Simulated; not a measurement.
# One shape, several levels: singlet SrF+

Wanted: a comparison of 3 runs (HF/STO-3G, PBE/STO-3G, CCSDT/STO-3G) of singlet SrF+. 

The results are computed with an electronic-structure code.

4 further runs of the same task are left out: 4 that didn't finish.

**Experimental background.**

Strontium monofluoride, SrF: experimental values for the molecule

Q: How long is the bond?
A: A reference work gives an equilibrium Sr–F distance of 2.0754 Å for the free radical, from ultraviolet spectroscopy [4]. As an equilibrium distance, it compares directly with the minimum of a calculated potential curve.

Q: How strongly is the molecule bound?
A: The compiled energy for separating SrF into Sr and F atoms is 127 kcal/mol, from thermochemistry [5]. If this is a 0 K value, a static calculation without spin-orbit coupling should lie higher, by roughly 0.7 kcal/mol for zero-point vibration and 0.4 kcal/mol for the spin-orbit lowering of the fluorine atom.

Q: What is its enthalpy of formation?
A: The compiled value for the gas is −288.7 kJ/mol, relative to the elements in their standard states [1], that is, strontium metal and F₂ gas rather than free atoms.

Q: What are the g values of the ²Σ ground state?
A: ESR at 4 K on SrF trapped in a solid neon matrix gave g∥ = 2.0020 and g⊥ = 1.9970 [3]. Another reference work lists the same values as shifts from 2, (20 ± 5) × 10⁻⁴ and (−30 ± 5) × 10⁻⁴ [2]. Calculated shifts are often taken from the free-electron value instead, which is about 0.0023 above 2.

Q: What is the ⁸⁷Sr hyperfine coupling?
A: The same neon-matrix work gave A∥ = 591 MHz and A⊥ = 570 MHz [3]. These are magnitudes; the negative nuclear moment of ⁸⁷Sr makes the calculated constants negative.

Sources

[1] a printed reference work, on thermodynamic data of strontium and its compounds
[2] a printed reference work, on relativistic calculation of molecular electronic g-tensors
[3] a printed reference work, on ESR of matrix-isolated diatomic metal fluoride radicals
[4] a printed reference work, on gas-phase molecular structures of inorganic molecules
[5] a printed reference work, on bond energies and atomization of binary compounds

This is context; the session makes no direct comparison.

## 1. The molecule

SrF+ has 2 atoms, charge +1, and is taken as a singlet. SMILES of the parent species: `[F][Sr]`. Geometry: relaxed at PBE0-D4/def2-TZVP. That shape belongs to the parent species and isn't relaxed for this state.

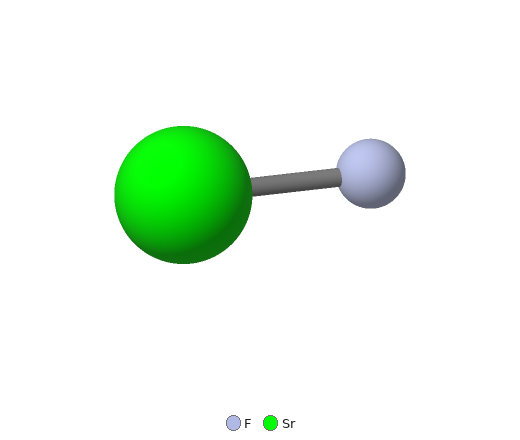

The structure, seen from a chosen angle (fluorine light blue, strontium green).

## 2. A single-point energy at HF/STO-3G (run 1)

molecule.yaml reads:

```yaml
crystal:
  periodic: [false, false, false]
  atoms:
    - {symbol: F, position_ang: [0.000000, 0.000000, -0.069330]}
    - {symbol: Sr, position_ang: [-0.000000, -0.000000, 2.012350]}
basis:
  gaussian:
    orbitals: STO-3G
total_charge: 1
hamiltonian:
  xc: hf
accuracy: high
```

Command:

```sh
$ dft run molecule.yaml --threads 1 --pin off --max-ram 3480MiB --events-out events.jsonl --progress --plain --runs-dir runs
```

Standard output:

```text
Warning: RAYON_NUM_THREADS=1 ignored (pool sized by the plan → 1); use --threads N
Functional definition: HF
  name "HF"
  exchange = exact_x
  correlation = 0
384 factors; integrals over basis functions are off by at most 4.4e-9 eV
mean field evaluation 1: about -86991.0515 eV, gradient 1.8e1 eV
mean field evaluation 2: about -86991.1518 eV, gradient 1.8e1 eV
mean field evaluation 4: about -86994.8182 eV, gradient 2.7e0 eV
mean field evaluation 8: about -86994.8934 eV, gradient 3.3e-3 eV
mean field evaluation 16: about -86994.8934 eV, gradient 1.2e-8 eV
mean field -86994.89336124 eV, -3197.0033637690 hartree, gradient 1.2e-8 eV, S^2 0.000000; 0 other end points of the search recorded, 0 dependent functions left out
reference -86994.89336124 eV, -3197.0033637690 hartree; 23, 23 occupied and 4, 4 virtual orbitals, 384 factors
Total energy: -86994.89336124 eV, -3197.0033637690 hartree
```

Run time: 0.22 s. Hardware: 1 thread of Arm Neoverse V1, shared host.

## 3. A single-point energy at PBE/STO-3G (run 2)

input.yaml reads:

```yaml
crystal:
  periodic: [false, false, false]
  atoms:
    - {symbol: F, position_ang: [0.000000, 0.000000, -0.069330]}
    - {symbol: Sr, position_ang: [-0.000000, -0.000000, 2.012350]}
basis:
  gaussian: {orbitals: STO-3G}
total_charge: 1
hamiltonian: {xc: {name: PBE}}
accuracy: high
```

Command:

```sh
$ dft run input.yaml --threads 1 --pin off --max-ram 3480MiB --events-out events.jsonl --progress --plain --runs-dir runs
```

Standard output:

```text
Warning: RAYON_NUM_THREADS=1 ignored (pool sized by the plan → 1); use --threads N
Functional definition: PBE
  name "PBE"
  parameter kappa = 0.804
  parameter beta = 0.06672455060314922
  exchange = pbe_x(kappa = kappa, mu = beta*pi^2/3)
  correlation = pbe_c(beta = beta)
384 factors; integrals over basis functions are off by at most 4.4e-9 eV
mean field evaluation 1: about -87021.1761 eV, gradient 2.2e1 eV
mean field evaluation 2: about -86723.3842 eV, gradient 1.6e2 eV
mean field evaluation 4: about -86971.9901 eV, gradient 1.4e2 eV
mean field evaluation 8: about -87028.6719 eV, gradient 8.3e-2 eV
mean field evaluation 16: about -87000.4165 eV, gradient 4.2e1 eV
mean field -87028.67191989 eV, -3198.2447029034 hartree, gradient 1.9e-8 eV, S^2 0.000000; 0 other end points of the search recorded, 0 dependent functions left out
reference -87028.67192172 eV, -3198.2447029708 hartree; 23, 23 occupied and 4, 4 virtual orbitals, 384 factors
Total energy: -87028.67192172 eV, -3198.2447029708 hartree
```

Run time: 1.3 s. Hardware: 1 thread of Arm Neoverse V1, shared host; peak memory 0.1 GiB.

## 4. A single-point energy at CCSDT/STO-3G (run 3)

Edit input.yaml of step 3 so:

```diff
@@ -8,3 +8,5 @@
 total_charge: 1
-hamiltonian: {xc: {name: PBE}}
+magnetization: {spin_polarized: false, initial_magnetization: 0}
+correlation: {method: ccsdt, frozen_orbitals: {F: 1, Sr: 14}}
 accuracy: high
+scf: {omitted_lower_state_checks: [cluster_reference, increment]}
```

Command:

```sh
$ dft run input.yaml --threads 1 --pin off --max-ram 3480MiB --events-out events.jsonl --progress --plain --runs-dir runs
```

Standard output:

```text
Warning: RAYON_NUM_THREADS=1 ignored (pool sized by the plan → 1); use --threads N
[... 12 lines left out ...]
15 core orbitals not correlated: weight in the atoms' cores, before any rotation towards them, 1.000 or more for the frozen orbitals, at most 0.000 for the correlated occupied ones
[... 33 lines left out ...]
Total energy: -86996.68848469 eV, -3197.0693333388 hartree
Checks for a lower state left out: cluster_reference, increment
```

Wall time 0.52 s (1 thread of Arm Neoverse V1, shared host).

## 5. The series

```tsv
run	level	frozen core orbitals	energy (Eh)	wall time
1	HF/STO-3G	–	-3197.003364	0.22 s
2	PBE/STO-3G	–	-3198.244703	1.3 s
3	CCSDT/STO-3G	15	-3197.069333	0.52 s
```

## 6. Outcome

```
                                           quantity           value
                                run 3: total energy  -3197.06933 Eh
run 3: correlation energy (15 core orbitals frozen)       -66.0 mEh
                               run 3: T1 diagnostic           0.052
```

In words: In run 3 the log says that unrestricted orbitals would lower the reference, so the values rest on an unstable closed-shell determinant (other closed-shell runs at this shape may share the fault). In runs 1, 2, 3 the basis is minimal, so the values are rough. In runs 1, 2, 3 relativity is left out where basis or elements ask for it. All runs together took 2.1 s, the longest 1.3 s.
